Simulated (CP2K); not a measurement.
# GeH3Cl (chlorogermane) at GFN0-xTB

What is the energy difference between two shapes of GeH3Cl (chlorogermane) at GFN0-xTB? 

The results are computed with CP2K 2026.2.

3 further runs of the same task are left out: 1 that didn't finish, 2 set aside as unsound or not needed.

**What is known from experiment.**

The values here refer to the free GeH₃Cl molecule, a symmetric top of C₃ᵥ symmetry, and all are compiled values from reference works. The Ge–Cl bond length is 2.150 Å, from infrared and microwave spectroscopy of the gas [3]. The total electric dipole moment in the gas phase is 2.13 ± 0.02 D [2].

Vibrational spectroscopy of the gas gives all six fundamentals, three of species a₁ and three doubly degenerate ones of species e. The Ge–H stretches lie at 2121 cm⁻¹ (ν₁, a₁) and 2129.1 cm⁻¹ (ν₄, e) [1]. The GeH₃ deformations follow at 848 cm⁻¹ (ν₂, a₁) and 874.7 cm⁻¹ (ν₅, e), and the GeH₃ rock at 603.9 cm⁻¹ (ν₆, e) [1]. The lowest fundamental, mainly the Ge–Cl stretch, is at 423 cm⁻¹ (ν₃, a₁) [1]. The two Ge–H stretches are thus only about 8 cm⁻¹ apart, with the degenerate one higher, while the two deformations differ by about 27 cm⁻¹ in the same order.

These are observed fundamentals, and anharmonicity places the two Ge–H stretches some tens of cm⁻¹ below the corresponding harmonic frequencies, with much smaller effects expected for the Ge–Cl stretch. The compiled values suit a general check of a calculation better than a fine test.

Sources

[1] a printed reference work, on vibrational frequencies of small polyatomic molecules
[2] a printed reference work, on gas-phase electric dipole moments of inorganic molecules
[3] a printed reference work, on gas-phase molecular structures, bond lengths and angles

This is context; the session makes no direct comparison.

**1. The structure to begin with**

GeH3Cl: 5 atoms, total charge 0, spin state singlet. SMILES: `[Cl][GeH3]`. The shape is that of a PBE0-D4/def2-TZVP optimisation.

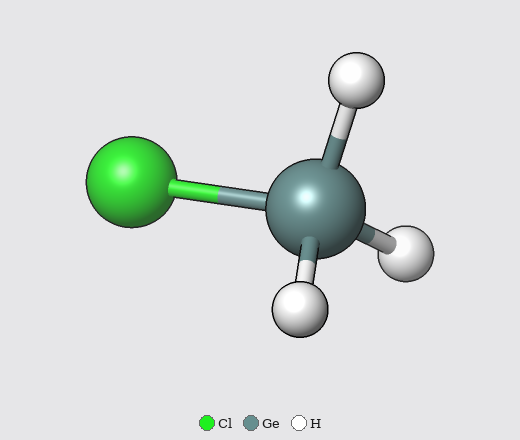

The structure, seen from a chosen angle (chlorine green, germanium teal, hydrogen white).

**2. The energy at GFN0-xTB**

File molecule.xyz:

```xyz
5

Cl    -1.875800    -0.025100     0.641300
Ge     0.161800    -0.013900    -0.060600
H      0.160400     0.656200    -1.438100
H      0.619000    -1.473700    -0.140600
H      0.984500     0.782900     0.956700
```

File qs.inp:

```
&GLOBAL
   PROJECT qs
   RUN_TYPE ENERGY
   PRINT_LEVEL MEDIUM
&END GLOBAL

&FORCE_EVAL
   METHOD Quickstep
   &DFT
      CHARGE 0
      MULTIPLICITY 1
      # Quickstep
      &QS
         METHOD XTB
         EPS_DEFAULT 1.0E-10
         &XTB
            GFN_TYPE 0
            CHECK_ATOMIC_CHARGES F
         &END XTB
      &END QS
      &POISSON
         PERIODIC NONE
         POISSON_SOLVER ANALYTIC
      &END POISSON
      # self-consistent field
      &SCF
         SCF_GUESS ATOMIC
         EPS_SCF 1.0E-06
         MAX_SCF 150
         ADDED_MOS 8
         &DIAGONALIZATION
            ALGORITHM STANDARD
         &END DIAGONALIZATION
         &MIXING
            METHOD DIRECT_P_MIXING
            ALPHA 0.4
         &END MIXING
      &END SCF
      &PRINT
         &MOMENTS
            PERIODIC F
            REFERENCE COM
            MAX_MOMENT 1
         &END MOMENTS
         &MO ON
            ENERGIES T
            OCCUPATION_NUMBERS T
            NDIGITS 6
            &EACH
               QS_SCF 0
            &END EACH
            ADD_LAST NUMERIC
         &END MO
         &HIRSHFELD OFF
         &END HIRSHFELD
      &END PRINT
   &END DFT
   &SUBSYS
      # box in angstrom
      &CELL
         ABC [angstrom] 14.9 14.3 14.4
         PERIODIC NONE
      &END CELL
      &TOPOLOGY
         COORD_FILE_NAME molecule.xyz
         COORD_FILE_FORMAT XYZ
         &CENTER_COORDINATES
         &END CENTER_COORDINATES
      &END TOPOLOGY
   &END SUBSYS
&END FORCE_EVAL
```

Launch:

```bash
$ OMP_NUM_THREADS=1 cp2k.psmp -i qs.inp -o qs.out
```

The program printed:

```text
CP2K| version string:                                       CP2K version 2026.2
 CP2K| Input file name                                                    qs.inp

 GLOBAL| Basis set file name                                           BASIS_SET
 GLOBAL| Potential file name                                           POTENTIAL
 GLOBAL| Coordinate file name                                       molecule.xyz
 GLOBAL| Method name                                                        CP2K
 GLOBAL| Project name                                                         qs
 GLOBAL| Run type                                                         ENERGY
 GLOBAL| FFT library                                                       FFTW3
 GLOBAL| Diagonalization library                                       ScaLAPACK
 GLOBAL| Global print level                                               MEDIUM
 GLOBAL| Total number of message passing processes                             1
 GLOBAL| Number of threads for this process                                    1
 GLOBAL| CPU model name                          Intel(R) Xeon(R) Platinum 8488C

 CELL| Volume [angstrom^3]:                                          3068.208000
 CELL| Vector a [angstrom]:      14.900     0.000     0.000   |a| =    14.900000
 CELL| Vector b [angstrom]:       0.000    14.300     0.000   |b| =    14.300000
 CELL| Vector c [angstrom]:       0.000     0.000    14.400   |c| =    14.400000
 CELL| Angle (b,c), alpha [degree]:                                    90.000000
 CELL| Angle (a,c), beta  [degree]:                                    90.000000
 CELL| Angle (a,b), gamma [degree]:                                    90.000000
 CELL| Numerically orthorhombic:                                             YES
 CELL| Periodicity                                                          NONE

 GENERATE|  Preliminary Number of Bonds generated:                             0
 GENERATE|  Achieved consistency in connectivity generation.

 xTB| Parameter file                                             xTB0_parameters
 xTB| Basis expansion STO-NG                                                   6
 xTB| Basis expansion STO-NG for Hydrogen                                      4
 xTB| Repulsive pair potential accuracy                               0.1000E-09
 xTB| Repulsive enhancement factor                                     -0.090000
 xTB| Halogen interaction potential                                            T
 xTB| Halogen interaction potential cutoff radius                         20.000
 xTB| Nonbonded interactions                                                   F
 xTB| vdW potential type:                                                  DFTD4
 xTB| D4 Dispersion: Parameter                                         dftd3.dat
 xTB| Huckel constants ks kp kd                        2.000     2.487     2.270
 xTB| Huckel constants ksp k2sh                                  2.243     1.124
 xTB| Mataga-Nishimoto exponent                                            2.000
 xTB| Repulsion potential exponent                                         1.500
 xTB| Coordination number scaling kcn(s) kcn(p) kc     0.006    -0.003    -0.005
 xTB| Electronegativity scaling                                            0.000
 xTB| Halogen potential scaling kxr kx2                          1.300     0.440
 xTB| SCC mixer:                                                       NONE
 xTB| tblite accuracy:                                                 1.000E+00
 xTB| tblite SCC mixer damping:                                            0.400
 xTB| tblite SCC mixer iterations:                                           250
 xTB| tblite SCC mixer memory:                                               250
 xTB| tblite SCC mixer solver:                                         GVD
 xTB| tblite SCC mixer omega0:                                         1.000E-02
 xTB| tblite SCC mixer min weight:                                     1.000E+00
 xTB| tblite SCC mixer max weight:                                     1.000E+05
 xTB| tblite SCC mixer weight factor:                                  1.000E-02

 vdW POTENTIAL|                                                   Pair Potential
 vdW POTENTIAL|          DFT-D4(Version 4.0)
 vdW POTENTIAL|          see
 vdW POTENTIAL|          E. Caldeweyher et al, PCCP 22: 8499 (2020)
 vdW POTENTIAL|          E. Caldeweyher et al, JCP 150: 154122 (2019)
 vdW POTENTIAL|          E. Caldeweyher et al, JCP 147: 034112 (2017)

 ATOMIC KIND INFORMATION

  1. Atomic kind: Cl                                    Number of atoms:       1

     Orbital Basis Set                                           Chlorine_STO-6G

       Number of orbital shell sets:                                           3
       Number of orbital shells:                                               3
       Number of primitive Cartesian functions:                               18
       Number of Cartesian basis functions:                                   10
       Number of spherical basis functions:                                    9
       Norm type:                                                              2

     AE Potential information for                                       Chlorine
       Gaussian exponent of the core charge distribution:               2.040608
       Electronic configuration (s p d ...):                       2   5   0   0

  2. Atomic kind: Ge                                    Number of atoms:       1

     Orbital Basis Set                                          Germanium_STO-6G

       Number of orbital shell sets:                                           3
       Number of orbital shells:                                               3
       Number of primitive Cartesian functions:                               18
       Number of Cartesian basis functions:                                   10
       Number of spherical basis functions:                                    9
       Norm type:                                                              2

     AE Potential information for                                      Germanium
       Gaussian exponent of the core charge distribution:               1.343725
       Electronic configuration (s p d ...):                       2   2   0   0

  3. Atomic kind: H                                     Number of atoms:       3

     Orbital Basis Set                                           Hydrogen_STO-4G

       Number of orbital shell sets:                                           2
       Number of orbital shells:                                               2
       Number of primitive Cartesian functions:                               16
       Number of Cartesian basis functions:                                    2
       Number of spherical basis functions:                                    2
       Norm type:                                                              2

     AE Potential information for                                       Hydrogen
       Gaussian exponent of the core charge distribution:              12.500000
       Electronic configuration (s p d ...):                       1   0   0   0

 MOLECULE KIND INFORMATION

 All atoms are their own molecule, skipping detailed information

 TOTAL NUMBERS AND MAXIMUM NUMBERS

  Total number of            - Atomic kinds:                                   3
                             - Atoms:                                          5
                             - Shell sets:                                    12
                             - Shells:                                        12
                             - Primitive Cartesian functions:                 84
                             - Cartesian basis functions:                     26
                             - Spherical basis functions:                     24

  Maximum angular momentum of the orbital basis functions:                     2

 MODULE QUICKSTEP: ATOMIC COORDINATES IN ANGSTROM

   Atom Kind Element         X             Y             Z       Z(eff)     Mass
      1    1 Cl   17      6.019850      7.470300      8.082000   7.0000  35.4530
      2    2 Ge   32      8.057450      7.481500      7.380100   4.0000  72.6400
      3    3 H     1      8.056050      8.151600      6.002600   1.0000   1.0079
      4    3 H     1      8.514650      6.021700      7.300100   1.0000   1.0079
      5    3 H     1      8.880150      8.278300      8.397400   1.0000   1.0079

                        added MOs                                         8    0
                        --------------------------------------------------------
                        No outer SCF

 PW_GRID| Information for grid number                                          1
 PW_GRID| Cutoff [a.u.]                                                      1.0
 PW_GRID| spherical cutoff:                                                   NO
 PW_GRID|   Bounds   1             -7       7                Points:          15
 PW_GRID|   Bounds   2             -7       7                Points:          15
 PW_GRID|   Bounds   3             -7       7                Points:          15
 PW_GRID| Volume element (a.u.^3)   6.135         Volume (a.u.^3)     20705.2942
 PW_GRID| Grid span                                                    FULLSPACE

 POISSON| Solver                                                        ANALYTIC
 POISSON| Periodicity                                                       NONE

 EEQ| Molecular solver time[s]                                             0.000

 Extrapolation method: initial_guess

 Number of electrons:                                                         14
 Number of occupied orbitals:                                                  7
 Number of molecular orbitals:                                                15

 Number of orbital functions:                                                 24
 Number of independent orbital functions:                                     24

 MO| EIGENVALUES AND OCCUPATION NUMBERS
 MO|
 MO|  Index      Eigenvalue [a.u.]        Eigenvalue [eV]             Occupation
 MO|      1              -0.970536             -26.409630               2.000000
 MO|      2              -0.639586             -17.404026               2.000000
 MO|      3              -0.505107             -13.744666               2.000000
 MO|      4              -0.505103             -13.744563               2.000000
 MO|      5              -0.478785             -13.028405               2.000000
 MO|      6              -0.452799             -12.321286               2.000000
 MO|      7              -0.452798             -12.321264               2.000000
 MO|      8              -0.183699              -4.998714               0.000000
 MO|      9              -0.142248              -3.870773               0.000000
 MO|     10              -0.142229              -3.870237               0.000000
 MO|     11              -0.105198              -2.862586               0.000000
 MO|     12              -0.105197              -2.862569               0.000000
 MO|     13              -0.090655              -2.466839               0.000000
 MO|     14              -0.063079              -1.716458               0.000000
 MO|     15              -0.063078              -1.716446               0.000000
 MO| Sum:                                                              14.000000
 MO| E(Fermi):           -0.452798 a.u.        -12.321264 eV
 MO| Band gap:            0.269099 a.u.          7.322550 eV

 Diagonalization                       Time:      0.00             -8.0823295304
  Core Hamiltonian energy:                                     -8.00943009974915
  Repulsive potential energy:                                   0.02482597819623
  SRB Correction energy:                                        0.00000000000000
  Charge equilibration energy:                                 -0.09666906853543
  Dispersion energy:                                           -0.00105634034806

  Total energy:                                                -8.08232953043642

 MULLIKEN POPULATION ANALYSIS

  # Atom   Element   Kind        Atomic population                    Net charge
       1     Cl         1                 7.204402                     -0.204402
       2     Ge         2                 3.478522                      0.521478
       3     H          3                 1.105682                     -0.105682
       4     H          3                 1.105681                     -0.105681
       5     H          3                 1.105713                     -0.105713
 # Total charge                          14.000000                      0.000000

 TB_DIPOLE| Dipole type                                             non-periodic
 TB_DIPOLE| Ref. Point [Bohr]      14.01974472      14.13135487      14.36202366
 TB_DIPOLE| Moment [a.u.]           0.53167280       0.00285935      -0.18326501
 TB_DIPOLE| Moment [Debye]          1.35137733       0.00726774      -0.46581315
 TB_DIPOLE| Derivative [a.u.]       0.00000000       0.00000000       0.00000000

 MO| EIGENVALUES AND OCCUPATION NUMBERS
 MO|
 MO|  Index      Eigenvalue [a.u.]        Eigenvalue [eV]             Occupation
 MO|      1              -0.970536             -26.409630               2.000000
 MO|      2              -0.639586             -17.404026               2.000000
 MO|      3              -0.505107             -13.744666               2.000000
 MO|      4              -0.505103             -13.744563               2.000000
 MO|      5              -0.478785             -13.028405               2.000000
 MO|      6              -0.452799             -12.321286               2.000000
 MO|      7              -0.452798             -12.321264               2.000000
 MO|      8              -0.183699              -4.998714               0.000000
 MO|      9              -0.142248              -3.870773               0.000000
 MO|     10              -0.142229              -3.870237               0.000000
 MO|     11              -0.105198              -2.862586               0.000000
 MO|     12              -0.105197              -2.862569               0.000000
 MO|     13              -0.090655              -2.466839               0.000000
 MO|     14              -0.063079              -1.716458               0.000000
 MO|     15              -0.063078              -1.716446               0.000000
 MO| Sum:                                                              14.000000
 MO| E(Fermi):           -0.452798 a.u.        -12.321264 eV
 MO| Band gap:            0.269099 a.u.          7.322550 eV

 ENERGY| Total FORCE_EVAL ( QS ) energy [hartree]             -8.082329530436416

 MEMORY| Estimated peak process memory [MiB]                                 187

 -------------------------------------------------------------------------------
 ----                             MULTIGRID INFO                            ----
 -------------------------------------------------------------------------------
 total grid count     :          2756              cutoff [a.u.]            1.00

 -------------------------------------------------------------------------------
 -                                                                             -
 -                                T I M I N G                                  -
 -                                                                             -
 -------------------------------------------------------------------------------
 SUBROUTINE                       CALLS  ASD         SELF TIME        TOTAL TIME
                                MAXIMUM       AVERAGE  MAXIMUM  AVERAGE  MAXIMUM
 CP2K                                 1  1.0    0.007    0.007    0.039    0.039
 qs_init_subsys                       1  2.0    0.005    0.005    0.018    0.018
 qs_energies                          1  2.0    0.000    0.000    0.010    0.010
 parser_read_line                  1077  3.0    0.001    0.001    0.008    0.008
 parser_read_line_low                 4  4.8    0.007    0.007    0.007    0.007
 init_scf_run                         1  3.0    0.000    0.000    0.003    0.003
 topology_control                     1  2.0    0.000    0.000    0.003    0.003
 calculate_dm_sparse                  2  5.5    0.000    0.000    0.003    0.003
 cp_dbcsr_plus_fm_fm_t                2  6.5    0.000    0.000    0.003    0.003
 scf_c_write_parameters               1  3.0    0.003    0.003    0.003    0.003
 do_nonscf                            1  3.0    0.000    0.000    0.003    0.003
 scf_env_initial_rho_setup            1  4.0    0.000    0.000    0.003    0.003
 calculate_first_density_matrix       1  5.0    0.000    0.000    0.003    0.003
 qs_env_setup                         1  3.0    0.000    0.000    0.003    0.003
 qs_scf_new_mos                       1  4.0    0.000    0.000    0.002    0.002
 -------------------------------------------------------------------------------

 -------------------------------------------------------------------------------
```

Run time: 1.2 s. Hardware: 1 thread of Intel Xeon Platinum 8488C (Sapphire Rapids), shared host; peak memory 0.19 GiB.

(Part 1 of 2 ends here.)
